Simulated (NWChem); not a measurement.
# F2 (fluorine) at 6 levels

Aim: a comparison of 6 runs (HF/STO-3G, HF/3-21G, B3LYP/6-31G*, CR-CCSD(T)/cc-pVTZ, MP3/cc-pVTZ) of F2 (fluorine). 

Program for the calculation: NWChem 7.3.0.

**What is known from experiment.**

The values below, for gaseous F₂ in its electronic ground state, are compiled in reference works and serve as a guide rather than as fine tests. The bond dissociation energy is given as 37.8 kcal/mol at 298 K [1], 156 kJ/mol [3] and 1.66 eV [2]. The last exceeds the usual zero-kelvin value of 1.60 eV by about the zero-point energy. A static calculation without spin–orbit coupling gives a well deeper than the zero-kelvin dissociation energy by about 0.09 eV: some 0.06 eV is zero-point energy, and 0.03 eV comes from the spin–orbit lowering of the two separated atoms. The dissociation enthalpy at 298 K lies about 0.04 eV above the zero-kelvin value.

The equilibrium bond length is 1.4119 Å from Raman spectroscopy [4], also listed as 1.41 Å [2]. An old value of 1.435 Å [5] is too long. The rotational constant, 0.89 cm⁻¹ [9], agrees with the shorter distance; the longer one would give about 0.86 cm⁻¹.

For the stretching vibration, the harmonic constant is 916.6 cm⁻¹ [2], and this is the number to set beside a harmonic calculation. An older value of 892 cm⁻¹ [8] lies near the observed fundamental, which anharmonicity places some 20 cm⁻¹ below the harmonic constant.

The first ionisation energy is 15.686 eV [2] or, rounded, 15.7 eV [6]; an old value of 15.83 eV [7] is high against the usual 15.7 eV. The electron affinity is 2.96 eV [10], an older value slightly below the usual 3.0–3.1 eV. It is to be compared with a calculation in which the anion is relaxed to its own, much longer bond length. The polarizability volume is 1.3 Å³ [11], a rounded older value.

Sources

[1] a printed reference work, on bond dissociation energies of gaseous molecules
[2] a printed reference work, on atomic polarizabilities and spectroscopic constants of diatomic molecules
[3] a printed reference work, on preparation and properties of halogen fluorides
[4] a printed reference work, on bond lengths and angles of gas-phase inorganic molecules
[5] a printed reference work, on semiempirical orbital calculations compared with observed diatomic molecules
[6] a printed reference work, on Hartree-Fock wave functions of diatomic molecules
[7] a printed reference work, on ionisation energies of atoms and small molecules
[8] a printed reference work, on real-space finite-difference calculations of diatomic molecules
[9] a printed reference work, on rotational energy levels and spectroscopy of linear molecules
[10] a printed reference work, on molecular dipole moments, polarizabilities and electron affinities
[11] a printed reference work, on intermolecular forces, dipole moments and molecular polarizabilities

The runs below aren't set against these values.

## 1. The molecule

F2 has 2 atoms, charge 0, and is taken as a singlet. As SMILES, `FF`. The shape is that of a PBE0-D4/def2-TZVP optimisation.

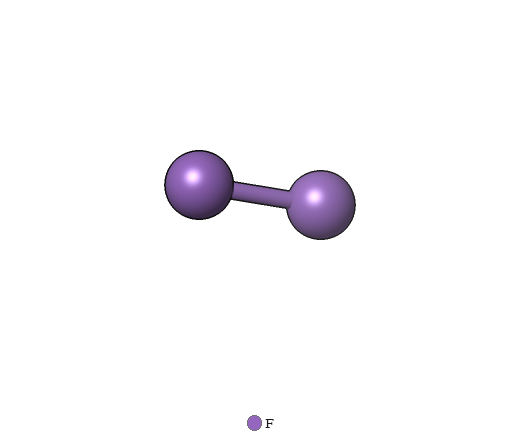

Viewed from a chosen angle; fluorine purple.

## 2. Energy and forces at HF/STO-3G (run 1)

f2.nw reads:

```
start f2
title "F2 gradient"
memory total 2200 mb

geometry units angstrom noautosym nocenter noautoz
  F       -0.583900       0.212400      -0.295000
  F        0.583900      -0.212400       0.295000
end

basis spherical bse
  * library STO-3G
end

scf
  thresh 1e-08
  maxiter 80
end

task scf gradient
```

Launch:

```bash
nwchem f2.nw > f2.out
```

What it wrote:

```text
[...]
  functions       =    10
[...]
  wavefunction    = RHF
[...]
         Total SCF energy =   -195.975653113258
      One-electron energy =   -338.671994795097
      Two-electron energy =    111.536888676661
 Nuclear repulsion energy =     31.159453005178
        Time for solution =      0.0s
[...]
                         RHF ENERGY GRADIENTS
    atom               coordinates                        gradient
                 x          y          z           x          y          z
   1 F      -1.103411   0.401378  -0.557469   -0.082773   0.030110  -0.041819
   2 F       1.103411  -0.401378   0.557469    0.082773  -0.030110   0.041819
[...]
```

Run time: 0.58 s. Hardware: 1 thread of Intel Xeon 6975P-C (Granite Rapids), shared host; peak memory 0.097 GiB.

## 3. Energy and gradient at HF/3-21G (run 2)

mol.nw reads:

```
start mol
memory 2200 mb
charge 0

geometry units angstroms noautosym nocenter noautoz
  F       -0.583900       0.212400      -0.295000
  F        0.583900      -0.212400       0.295000
end

basis spherical bse
  * library 3-21G
end

scf
  singlet
  rhf
  thresh 1e-08
  maxiter 80
end

task scf gradient
```

Launch:

```bash
nwchem mol.nw > mol.out
```

What it wrote:

```text
[...]
  functions       =    18
[...]
  wavefunction    = RHF
[...]
         Total SCF energy =   -197.643428106019
      One-electron energy =   -338.844810363285
      Two-electron energy =    110.041929252089
 Nuclear repulsion energy =     31.159453005178
        Time for solution =      0.0s
[...]
                         RHF ENERGY GRADIENTS
    atom               coordinates                        gradient
                 x          y          z           x          y          z
   1 F      -1.103411   0.401378  -0.557469    0.027947  -0.010166   0.014119
   2 F       1.103411  -0.401378   0.557469   -0.027947   0.010166  -0.014119
[...]
```

Wall time 0.6 s (1 thread of Intel Xeon 6975P-C (Granite Rapids), shared host); peak memory 0.099 GiB.

Runs 3 to 5 aren't shown in full; the table further down has their settings and results.

## 4. A single-point energy at MP3/cc-pVTZ (run 6)

test.nw reads:

```
start test
title "F2"
memory total 2200 mb
geometry units atomic noautosym nocenter noautoz
 F     -1.10341108     0.40137783    -0.55746921
 F      1.10341108    -0.40137783     0.55746921
end
basis spherical bse
 * library cc-pVTZ
end
scf
 thresh 1e-08
 maxiter 80
 print low
end
tce
 scf
 mbpt3
 freeze core 2
 maxiter 60
end
task tce energy
```

Launch:

```bash
nwchem test.nw > test.out
```

What it wrote:

```text
[...]
  functions       =    60
[...]
  wavefunction    = RHF
[...]
         Total SCF energy =   -198.756013300751
      One-electron energy =   -340.166347045081
      Two-electron energy =    110.250882939177
 Nuclear repulsion energy =     31.159450805153
        Time for solution =      1.9s
[...]
         Wavefunction type : Restricted Hartree-Fock
          No. of electrons :    18
[...]
         Spin multiplicity : singlet
[...]
```

Run time: 5.7 s. Hardware: 1 thread of Intel Xeon 6975P-C (Granite Rapids), shared host; peak memory 0.44 GiB.

## 5. Overview of the runs

```csv
run,level,iteration cap,module,energy (Eh),dipole moment (D),HOMO energy (eV),LUMO energy (eV),wall time
1,HF/STO-3G,80,scf,-195.975653,0.00,-12.63,10.38,0.58 s
2,HF/3-21G,80,scf,-197.643428,0.00,-17.27,4.33,0.6 s
3,B3LYP/6-31G* (spherical functions),100,dft,-199.494761,0.00,-10.55,-2.94,1.5 s
4,B3LYP/6-31G* (Cartesian functions),100,dft,-199.497677,0.00,-10.54,-2.92,1.5 s
5,CR-CCSD(T)/cc-pVTZ,80,tce,-199.292239,–,-17.88,3.37,21 s
6,MP3/cc-pVTZ,80,tce,-199.273048,–,–,–,5.7 s
```

## 6. Summary of results

| quantity | value |
| --- | --- |
| run 6: total energy | -199.27305 Eh |
| run 6: correlation energy (2 core orbitals frozen) | -517.0 mEh |

What this shows: Over runs 1, 2, 3, 4 the HOMO–LUMO gap runs from 7.61 eV (B3LYP/6-31G*) to 23.01 eV (HF/STO-3G). The two ends differ in method and basis. In run 1 the basis is minimal, so the values are rough. All runs together took 31 s, the longest 21 s.
